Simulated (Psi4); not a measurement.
# TlCl (SMILES [Cl][Tl]) at wB97X-D/def2-TZVP (core potential, sweep point 5)

What is the vertical ionisation energy of TlCl at wB97X-D/def2-TZVP (core potential, sweep point 5)? The job is set up through a Python script.

Program for the calculation: Psi4 1.11.

4 further runs of the same task are left out: 4 set aside as unsound or not needed.

**What is known from experiment.**

Thallium monochloride, TlCl, as a free molecule

Gaseous TlCl is a closed-shell diatomic in which thallium(I) keeps its 6s pair and is bound to chlorine by a largely ionic bond. In the $X\,^1\Sigma^+$ ground state, compiled spectroscopic constants give an equilibrium bond length $r_e = 2.485$ Å, a rotational constant $B_e = 0.0914\ \mathrm{cm^{-1}}$ and a harmonic frequency $\omega_e = 283.7\ \mathrm{cm^{-1}}$ [1]. The length and the rotational constant are consistent with each other for $^{205}\mathrm{Tl}^{35}\mathrm{Cl}$.

The polarity of the bond shows in the dipole moment, compiled as $4.44 \pm 0.09$ D [7]; this is an older value, and later measurements give about 4.54 D. It shows also in the $^{35}\mathrm{Cl}$ quadrupole coupling, $eQq/h = -15.8$ MHz from microwave hyperfine structure [6], far smaller in magnitude than in covalent $\mathrm{Cl_2}$. Another compilation gives the same magnitude without regard to sign [5].

For the strength of the bond, reference works give $D_0 = 369\ \mathrm{kJ\,mol^{-1}}$ for $^{205}\mathrm{Tl}^{35}\mathrm{Cl}$ [2], a dissociation energy of $364\ \mathrm{kJ\,mol^{-1}}$ [4], and a rounded 3.8 eV [3], which is compatible with both. Spin-orbit coupling is decisive here: it lowers the free thallium atom by roughly 0.6 eV relative to its multiplet average, so a calculation without it overestimates the dissociation energy by an amount of that order.

In the ultraviolet, the molecule has an absorption maximum at 251.9 nm [3], which is a band position and not an adiabatic excitation energy.

Sources

[1] a printed reference work, on spectroscopic constants of diatomic molecules
[2] a printed reference work, on Group 13 diatomic hydrides and halides
[3] a printed reference work, on molecular absorption spectrometry of diatomic metal halides
[4] a printed reference work, on melting points, boiling points and bond dissociation energies
[5] a printed reference work, on nuclear quadrupole coupling in diatomic halides
[6] a printed reference work, on nuclear quadrupole coupling constants and chemical bonding
[7] a printed reference work, on gas-phase electric dipole moments of inorganic molecules

The runs below aren't set against these values.

### 1 Starting point

The species is TlCl (2 atoms), meant as a singlet with charge 0. As SMILES, `[Cl][Tl]`. Geometry: the measured bond length.

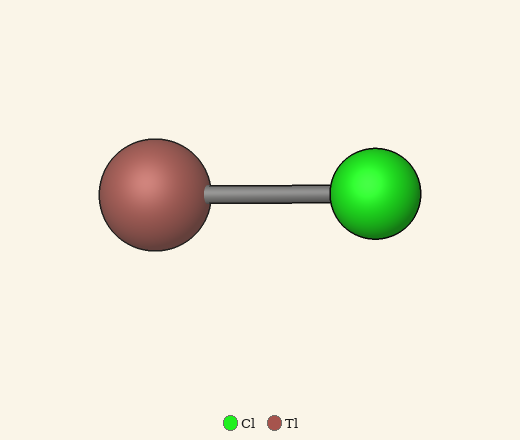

Viewed from a chosen angle; chlorine green, thallium brown.

### 2 A single-point energy at wB97X-D/def2-TZVP (core potential, sweep point 5)

Contents of run.py:

```python
import psi4

psi4.set_memory('1600 MB')
psi4.set_num_threads(1)
psi4.set_output_file('cltl.out', False)

m = psi4.geometry("""
0 1
Cl     0.000000     0.000000     0.000000
Tl     0.000000     0.000000     2.484826
symmetry c1
""")

options = {'basis': 'def2-TZVP', 'reference': 'rks', 'puream': True, 'scf_type': 'pk', 'dft_radial_points': 99, 'dft_spherical_points': 590, 'd_convergence': 1e-06, 'e_convergence': 1e-06}
psi4.set_options(options)

e_tot = psi4.energy("wb97x-d")
print(f'total energy {e_tot:.8f} hartree = {e_tot * 27.211386:.5f} eV')
```

Started as:

```console
$ python run.py
```

cltl.out:

```text
[...]
    !!!  WARNING: ECP capability is in beta. Please check occupations closely.  !!!
[...]
  Running in c1 symmetry.
[...]
  Nuclear repulsion =   76.027965020162384
[...]
  Multiplicity = 1
[...]
  Nalpha       = 19
  Nbeta        = 19
[...]
    Number of basis functions: 87
[...]
   @RKS iter   1:  -632.76841392481333   -1.13855e+00   5.68701e-03 ADIIS/DIIS
[...]
   @RKS iter   8:  -632.86992822309196   -2.70771e-08   9.86488e-07 DIIS
[...]
    Orbital Energies [Eh]
    ---------------------
    Doubly Occupied:
       1A   -101.626632     2A     -9.512585     3A     -7.254571
       4A     -7.252528     5A     -7.252527     6A     -5.128688
       7A     -3.102621     8A     -3.102621     9A     -3.095191
      10A     -0.851829    11A     -0.745931    12A     -0.745931
      13A     -0.739768    14A     -0.739768    15A     -0.733001
      16A     -0.490326    17A     -0.359657    18A     -0.359657
      19A     -0.338160
[...]
  @RKS Final Energy:  -632.86992822309196
   => Energetics <=
    Nuclear Repulsion Energy =             76.0279650201623838
    One-Electron Energy =               -1090.0085036118002790
    Two-Electron Energy =                 411.9871140135414862
    DFT Exchange-Correlation Energy =     -30.8764088580474017
    Empirical Dispersion Energy =          -0.0000947869481285
    VV10 Nonlocal Energy =                  0.0000000000000000
    Total Energy =                       -632.8699282230919607
[...]
 Multipole Moments:
 ------------------------------------------------------------------------------------
     Multipole            Electronic (a.u.)      Nuclear  (a.u.)        Total (a.u.)
 ------------------------------------------------------------------------------------
 L = 1.  Multiply by 2.5417464519 to convert [e a0] to [Debye]
 Dipole X            :          0.0000004            0.0000000            0.0000004
 Dipole Y            :         -0.0000016            0.0000000           -0.0000016
 Dipole Z            :         55.5800822          -53.8212269            1.7588553
 Magnitude           :                                                    1.7588553
[...]
```

The script printed:

```text
total energy -632.86992822 hartree = -17221.26790 eV
```

Wall time 6 s (1 thread of Intel Xeon 6975P-C (Granite Rapids), shared host); peak memory 0.6 GiB.

### 3 The doublet cation at the same level

Contents of run.py:

```python
import psi4

psi4.set_memory(1600000000)
psi4.set_num_threads(1)
psi4.set_output_file('run.log', False)

m = psi4.geometry("""
1 2
Cl     0.000000     0.000000     0.000000
Tl     0.000000     0.000000     2.484826
symmetry c1
""")

options = {'basis': 'def2-TZVP', 'reference': 'uks', 'puream': True, 'scf_type': 'pk', 'dft_radial_points': 99, 'dft_spherical_points': 590, 'd_convergence': 1e-06, 'e_convergence': 1e-06, 'maxiter': 150}
psi4.set_options(options)

e = psi4.energy('wb97x-d')
print(f'wb97x-d energy: {e:.10f} Eh')
for k, v in sorted(psi4.core.scalar_variables().items()):
    print(f'{k:45s} {v:18.10f}')
```

Started as:

```console
$ python run.py
```

run.log:

```text
[...]
    !!!  WARNING: ECP capability is in beta. Please check occupations closely.  !!!
[...]
  Running in c1 symmetry.
[...]
  Nuclear repulsion =   76.027965020162384
[...]
  Multiplicity = 2
[...]
  Nalpha       = 19
  Nbeta        = 18
[...]
    Number of basis functions: 87
[...]
   @UKS iter   1:  -632.43011138326040   -8.00244e-01   4.35732e-03 ADIIS/DIIS
[...]
   @UKS iter  10:  -632.51021229942455   -3.51224e-08   7.99403e-07 DIIS
[...]
   @S^2 Observed:                7.586086268E-01
[...]
    Orbital Energies [Eh]
    ---------------------
    Alpha Occupied:
       1A   -101.936182     2A     -9.818851     3A     -7.573670
       4A     -7.554826     5A     -7.554826     6A     -5.388238
       7A     -3.360036     8A     -3.359637     9A     -3.359636
      10A     -1.150069    11A     -1.000947    12A     -1.000946
      13A     -1.000540    14A     -0.998972    15A     -0.998972
      16A     -0.756664    17A     -0.631729    18A     -0.631727
      19A     -0.622967
    Alpha Virtual:
      20A     -0.210605    21A     -0.210605    22A     -0.150002
      23A     -0.027775    24A     -0.027775    25A     -0.022782
[...]
  @UKS Final Energy:  -632.51021229942455
   => Energetics <=
    Nuclear Repulsion Energy =             76.0279650201623838
    One-Electron Energy =               -1079.6336360961481660
    Two-Electron Energy =                 401.8213428327773613
    DFT Exchange-Correlation Energy =     -30.7257892692680450
    Empirical Dispersion Energy =          -0.0000947869481285
    VV10 Nonlocal Energy =                  0.0000000000000000
    Total Energy =                       -632.5102122994245519
[...]
 Multipole Moments:
 ------------------------------------------------------------------------------------
     Multipole            Electronic (a.u.)      Nuclear  (a.u.)        Total (a.u.)
 ------------------------------------------------------------------------------------
 L = 1.  Multiply by 2.5417464519 to convert [e a0] to [Debye]
 Dipole X            :         -0.0002406            0.0000000           -0.0002406
 Dipole Y            :          0.0006251            0.0000000            0.0006251
 Dipole Z            :         54.2979333          -53.8212269            0.4767064
 Magnitude           :                                                    0.4767069
[...]
```

On the terminal:

```text
wb97x-d energy: -632.5102122994 Eh
CURRENT ENERGY                                   -632.5102122994
CURRENT REFERENCE ENERGY                         -632.5102122994
DD SOLVATION ENERGY                                 0.0000000000
DFT FUNCTIONAL TOTAL ENERGY                      -632.5101175125
DFT TOTAL ENERGY                                 -632.5102122994
DFT VV10 ENERGY                                     0.0000000000
DFT XC ENERGY                                     -30.7257892693
DISPERSION CORRECTION ENERGY                       -0.0000947869
GRID ELECTRONS ALPHA                               19.0000002379
GRID ELECTRONS BETA                                18.0000002624
GRID ELECTRONS TOTAL                               37.0000005003
NUCLEAR REPULSION ENERGY                           76.0279650202
ONE-ELECTRON ENERGY                             -1079.6336360961
PCM POLARIZATION ENERGY                             0.0000000000
PE ENERGY                                           0.0000000000
SCF ITERATION ENERGY                             -632.5102122994
SCF ITERATIONS                                     10.0000000000
SCF TOTAL ENERGY                                 -632.5102122994
TWO-ELECTRON ENERGY                               401.8213428328
WB97X-D DISPERSION CORRECTION ENERGY               -0.0000947869
XC GRID RADIAL POINTS                              99.0000000000
XC GRID SPHERICAL POINTS                          590.0000000000
XC GRID TOTAL POINTS                           108977.0000000000
```

Run time: 9.6 s. Hardware: 1 thread of Intel Xeon 6975P-C (Granite Rapids), shared host; peak memory 0.61 GiB.

### 4 Summary of results

Level: wB97X-D/def2-TZVP (core potential, sweep point 5).

| quantity | value |
| --- | --- |
| singlet TlCl: total energy | -632.86993 Eh |
| singlet TlCl: dipole moment | 4.47 D |
| singlet TlCl: HOMO energy | -9.20 eV |
| singlet TlCl: LUMO energy | -0.24 eV |
| singlet TlCl: HOMO–LUMO gap | 8.97 eV |
| singlet TlCl: dispersion energy | -0.25 kJ/mol |
| doublet cation: total energy | -632.51021 Eh |
| doublet cation: HOMO energy (highest over α and β) | -16.88 eV |
| doublet cation: LUMO energy (lowest over α and β) | -10.37 eV |
| doublet cation: dispersion energy | -0.25 kJ/mol |
| doublet cation: ⟨S²⟩ | 0.759 |
| vertical ionisation energy (to the doublet cation) | 9.788 eV |

What this shows: The vertical ionisation energy comes to 9.79 eV (944 kJ/mol). The negative HOMO energy of the first species, 9.20 eV, lies 0.59 eV below that difference.
